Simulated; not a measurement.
# Lu: how the settings move a single-point run

Aim: see which settings change the result for Lu, by how much, and at what cost.

Program: an electronic-structure code. Level of theory: reference: DFT, r2SCAN, all-electron PAW with datasets made for the crystal, scalar-relativistic. These are calculated values, not measurements.

2 further runs of the same task are left out: 2 that didn't finish.

**What is known from experiment.**

The values below are compiled ones from reference works and refer to bulk metal. The hcp phase is the stable form of lutetium at ambient pressure.

At 297 K the lattice constants are a = 3.5052 Å and c = 5.5494 Å [1], so the axial ratio lies below the ideal value for close-packed spheres. Thermal expansion, much stronger along c than along a, and zero-point motion make this cell larger than a static one, by roughly 0.3 % in mean length.

The density is given as 9.842 g/cm³ [3], as 9.84 g/cm³ [4], and as 9.842 g/cm³ at 20 °C [5]. These figures differ only in rounding, and they match the density implied by the cell. Because reference works often copy one another, the agreement is not independent confirmation.

The standard entropy at 298 K is 51.0 J/(mol K) [6]. The 4f shell of lutetium is full, so this entropy contains no contribution from disordered 4f moments. The standard enthalpy of sublimation to gaseous atoms is 427.6 kJ/mol [7].

The bulk modulus at room temperature is 47.6 GPa [2].

Lutetium readily dissolves hydrogen, which expands the lattice, so measured values depend on the purity of the metal. The compiled values suit a general comparison with calculation better than a fine test.

Sources

[1] a printed reference work, on crystal structure data of rare earth metals
[2] a printed reference work, on magnetic and structural properties of rare earth metals
[3] a printed reference work, on physical and magnetic constants of rare-earth metals
[4] a printed reference work, on magnetic properties of rare earth metals
[5] a printed reference work, on unit conversions and physical properties of metals
[6] a printed reference work, on thermodynamic properties of rare-earth metals
[7] a printed reference work, on standard thermodynamic properties of inorganic substances

This is context; the session makes no direct comparison.

### Step 1. Starting point

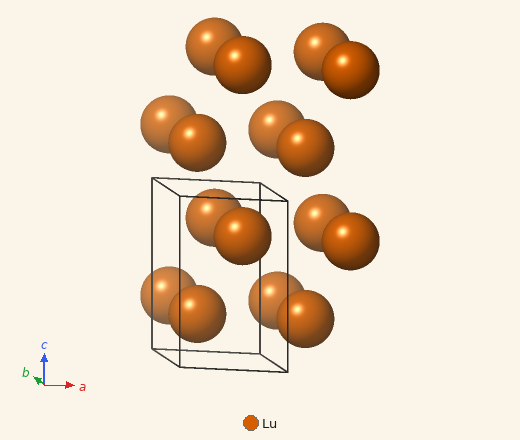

The starting structure, seen slightly off an axis (lutetium orange). 2×2×2 cells are drawn.

As a file:

```
CELL_PARAMETERS angstrom
3.51805 0.00000 0.00000
-1.75903 3.04672 0.00000
0.00000 0.00000 5.44608
ATOMIC_POSITIONS crystal
Lu 0.33333 0.66667 0.25000
Lu 0.66667 0.33333 0.75000
```

### Step 2. Baseline

File input.yaml:

```yaml
crystal:
  lattice:
    - [3.5180521701, 0.0, 0.0]
    - [-1.7590260851, 3.0467225512, 0.0]
    - [0.0, 0.0, 5.44608434]
  atoms:
    - { symbol: Lu, position: [0.3333333333, 0.6666666667, 0.25] }
    - { symbol: Lu, position: [0.6666666667, 0.3333333333, 0.75] }
kpoints:
  mp_grid: { grid: [12, 12, 7] }
  band_path:
    path:
      - [0.0, 0.0, 0.0]
      - [0.5, 0.0, 0.0]
      - [0.3333333333, 0.3333333333, 0.0]
      - [0.0, 0.0, 0.0]
      - [0.0, 0.0, 0.5]
      - [0.5, 0.0, 0.5]
      - [0.3333333333, 0.3333333333, 0.5]
      - [0.0, 0.0, 0.5]
      - [0.5, 0.0, 0.5]
    npoints: 8
scf:
  occupations: { method: fermi_dirac, width: 0.03 }
hamiltonian:
  xc: r2scan
  pseudopotentials: { kind: all_electron, datasets: crystal }
output:
  forces: true
  stress: true
  eigenvalues: true
  efg: { contact_densities: true }
```

The run is started by

```console
> dft run input.yaml --threads 1 --pin off --max-ram 2048MiB --backend cpu --events-out ev --progress --plain --runs-dir out
```

Excerpt of the output:

```text
[...]
Basis set: ecut = 340 eV, 821 PW (Γ), exchange–correlation on 90×90×135 points (27 copies of the dense FFT grid, shifted against one another)
[...]
k-points: 76 of 1008
[...]
SCF iter   1: F=—  HF=-792570.746315 eV  |F-HF|=—  |Δ(HF+E_count)|=         —  Δρ=1.82e-2  dr2=2.48e-1  dr2_τ=6.32e-3  ethr=5.02e-4  ⟨swp⟩=3.3  Hψ=13613  notcnv=0
preconditioner: auto → Kerker (q_TF=auto, 2.659 Å⁻¹)  [metal: Δε(μ)=0.011 eV  Ē_g=14.922 eV  σ=0.030 eV  W_gap=0.09  n_scr=22 (ndim 8)  ℏωp=33.0 eV  f_vac=0.000  D(μ)=2.85/eV (n_scr^D=22)]
SCF iter   2: F=—  HF=-792570.840907 eV  |F-HF|=—  |Δ(HF+E_count)|=   9.46e-2  Δρ=1.47e-2  dr2=1.76e-1  dr2_τ=7.37e-5  ethr=4.96e-4  ⟨swp⟩=2.6  Hψ=5407  notcnv=0
[...]
SCF iter  10: F=—  HF=-792570.859557 eV  |F-HF|=—  |Δ(HF+E_count)|=   6.61e-8  Δρ=7.23e-6  dr2=3.56e-8  dr2_τ=5.13e-11  ethr=1.03e-9  ⟨swp⟩=2.9  Hψ=4707  notcnv=0
SCF iter  11: F=-792570.859557 eV  HF=-792570.859557 eV  |F-HF|=9.31e-10  |Δ(HF+E_count)|=   1.58e-8  Δρ=2.47e-6  dr2=4.63e-9  dr2_τ=1.45e-11  ethr=7.12e-11  ⟨swp⟩=3.0  Hψ=4845  notcnv=0
[...]
SCF converged after 11 iterations
Free energy (F): -792570.859557 eV
[...]
E sigma→0 (E₀):  -792570.855157 eV
[...]
Fermi energy:    14.860288 eV
[...]
  P = ⅓ Tr σ = -0.3284 GPa (-3.284 kbar)
[...]
```

It took 73 s on 1 thread of Arm Neoverse V1, shared host; peak memory 0.9 GiB.

### Step 3. Changing settings: n_extra_bands 32, xc_grid 2

input.yaml, as its differences from that of step 2:

```diff
@@ -24,2 +24,3 @@
   occupations: { method: fermi_dirac, width: 0.03 }
+  n_extra_bands: 32
 hamiltonian:
@@ -32 +33,3 @@
   efg: { contact_densities: true }
+basis:
+  xc_grid: 2
```

The run is started by

```console
> dft run input.yaml --threads 1 --pin off --max-ram 2048MiB --backend cpu --events-out ev --progress --plain --runs-dir out
```

The log of the run, shortened:

```text
[...]
scf.n_extra_bands = 32 over 25 filled bands (N_el = 50.0): the run solves 57 bands
Lu: output.efg is read without spin–orbit coupling, which moves field gradients at and beside such atoms by some per cent and up to a factor of two; PAW files take it under magnetization.noncollinear and magnetization.spin_orbit
[...]
Pseudopotentials: kind: all_electron
Pseudopotential: Lu, paw, valence charge 25, recommended cutoff 340 eV (normal), Koelling and Harmon's equation, gaussian nucleus
Functional definition: r2SCAN
[...]
Crystal: 2 atoms, lattice volume = 58.374 Å³
Basis set: ecut = 340 eV, 821 PW (Γ), exchange–correlation on 60×60×90 points (8 copies of the dense FFT grid, shifted against one another)
Bands: 57, of which v1, the nominal top of the filled ones, is band 25 counted from 1 (24 counted from 0)
Symmetry: 24 space group operations
Space group: P63/mmc (ITA 194), of the structure as read, at distance tolerance 3.9e-5 Å
k-points: 76 of 1008
[...]
SCF iter   1: F=—  HF=-792570.746521 eV  |F-HF|=—  |Δ(HF+E_count)|=         —  Δρ=1.82e-2  dr2=2.47e-1  dr2_τ=6.32e-3  ethr=5.10e-4  ⟨swp⟩=2.6  Hψ=24685  notcnv=0
[...]
SCF iter  11: F=-792570.859556 eV  HF=-792570.859556 eV  |F-HF|=1.40e-9  |Δ(HF+E_count)|=   1.19e-8  Δρ=2.60e-6  dr2=5.35e-9  dr2_τ=1.04e-11  ethr=9.84e-11  ⟨swp⟩=3.0  Hψ=6895  notcnv=0
380 of the run's printed levels, from 36.33 eV on, may lie off, as they stand: their residual norms reach 6.1 eV (residual_norms_ev in the JSON report holds each one's)
[...]
NSCF: frozen V_eff on 65 k-points
SCF converged after 11 iterations
Free energy (F): -792570.859557 eV
[...]
E sigma→0 (E₀):  -792570.855157 eV
Entropy (-TS):   -0.008800 eV (-4.400 meV/atom)
Past the cutoff: the bands carry plane waves up to 2.50 times it, of which those up to 1.5 times it add -0.002337 eV an atom, each by itself; the spheres take 0.000973 eV an atom off the energy for waves past 2.50 times it
Past the cutoffs: a stress includes 0.0015 GPa for waves and charges beyond them, in addition to the slope of what the spheres take
In the spheres:  the bands' charges fall short by 1.4e-6 e at most (sound up to 1e-3)
Fermi energy:    14.860275 eV
[...]
  The terms above E_closure are by the made datasets' own strengths, without shells solved beside the bands.
--- Forces (eV/Å), atoms counted from 1 ---
  atom   1  Lu    -0.00000000    -0.00000000    -0.00000000
  atom   2  Lu     0.00000000     0.00000000     0.00000000
[...]
--- Stress (GPa, compression-positive) ---
       -0.466706      -0.000000       0.000000
        0.000000      -0.466706      -0.000000
        0.000000      -0.000000      -0.051729
  P = ⅓ Tr σ = -0.3284 GPa (-3.284 kbar)
--- PAW observables at the nuclei: V_zz in 10²¹ V/m², potentials from the cell's mean, atoms counted from 1 ---
  atom   1  Lu V_zz =    +7.625770   η = 0.0000   by run symmetry: allowed
            electrostatic potential = -13869.386566 V   contact ρ = 6948239.953855 e/Å³
  atom   2  Lu V_zz =    +7.625770   η = 0.0000   by run symmetry: allowed
            electrostatic potential = -13869.386566 V   contact ρ = 6948239.953855 e/Å³
--- Band table (eV; the first three rows and the last of 76) ---
[...]
```

It took 1.8 min on 1 thread of Arm Neoverse V1, shared host; peak memory 1 GiB.

Changing the band count and numerical grids hardly moves the energy: 0.0 meV/atom. Cost: 1.8 min against 73 s.

### Step 4. Comparison

| run | ending | energy change | pressure (GPa) | gap (eV) | force (eV/Å) | cycles | time |
| --- | --- | --- | --- | --- | --- | --- | --- |
| reference | converged | 0 | -0.3 | 0.00 | 0.00 | 11 | 73 s |
| 1: n_extra_bands 32, xc_grid 2 | converged | 0.0 meV/atom | -0.3 | 0.00 | 0.00 | 11 | 1.8 min |

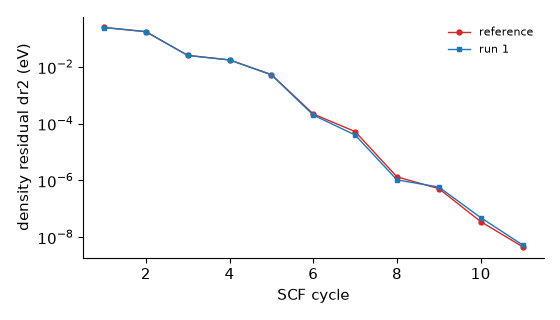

Residual by cycle in the longest SCF loop of each run; runs are numbered as in the table.

Changing the band count and numerical grids leaves the energy as it was (0.0 meV/atom). Cost: 1.8 min against 73 s.
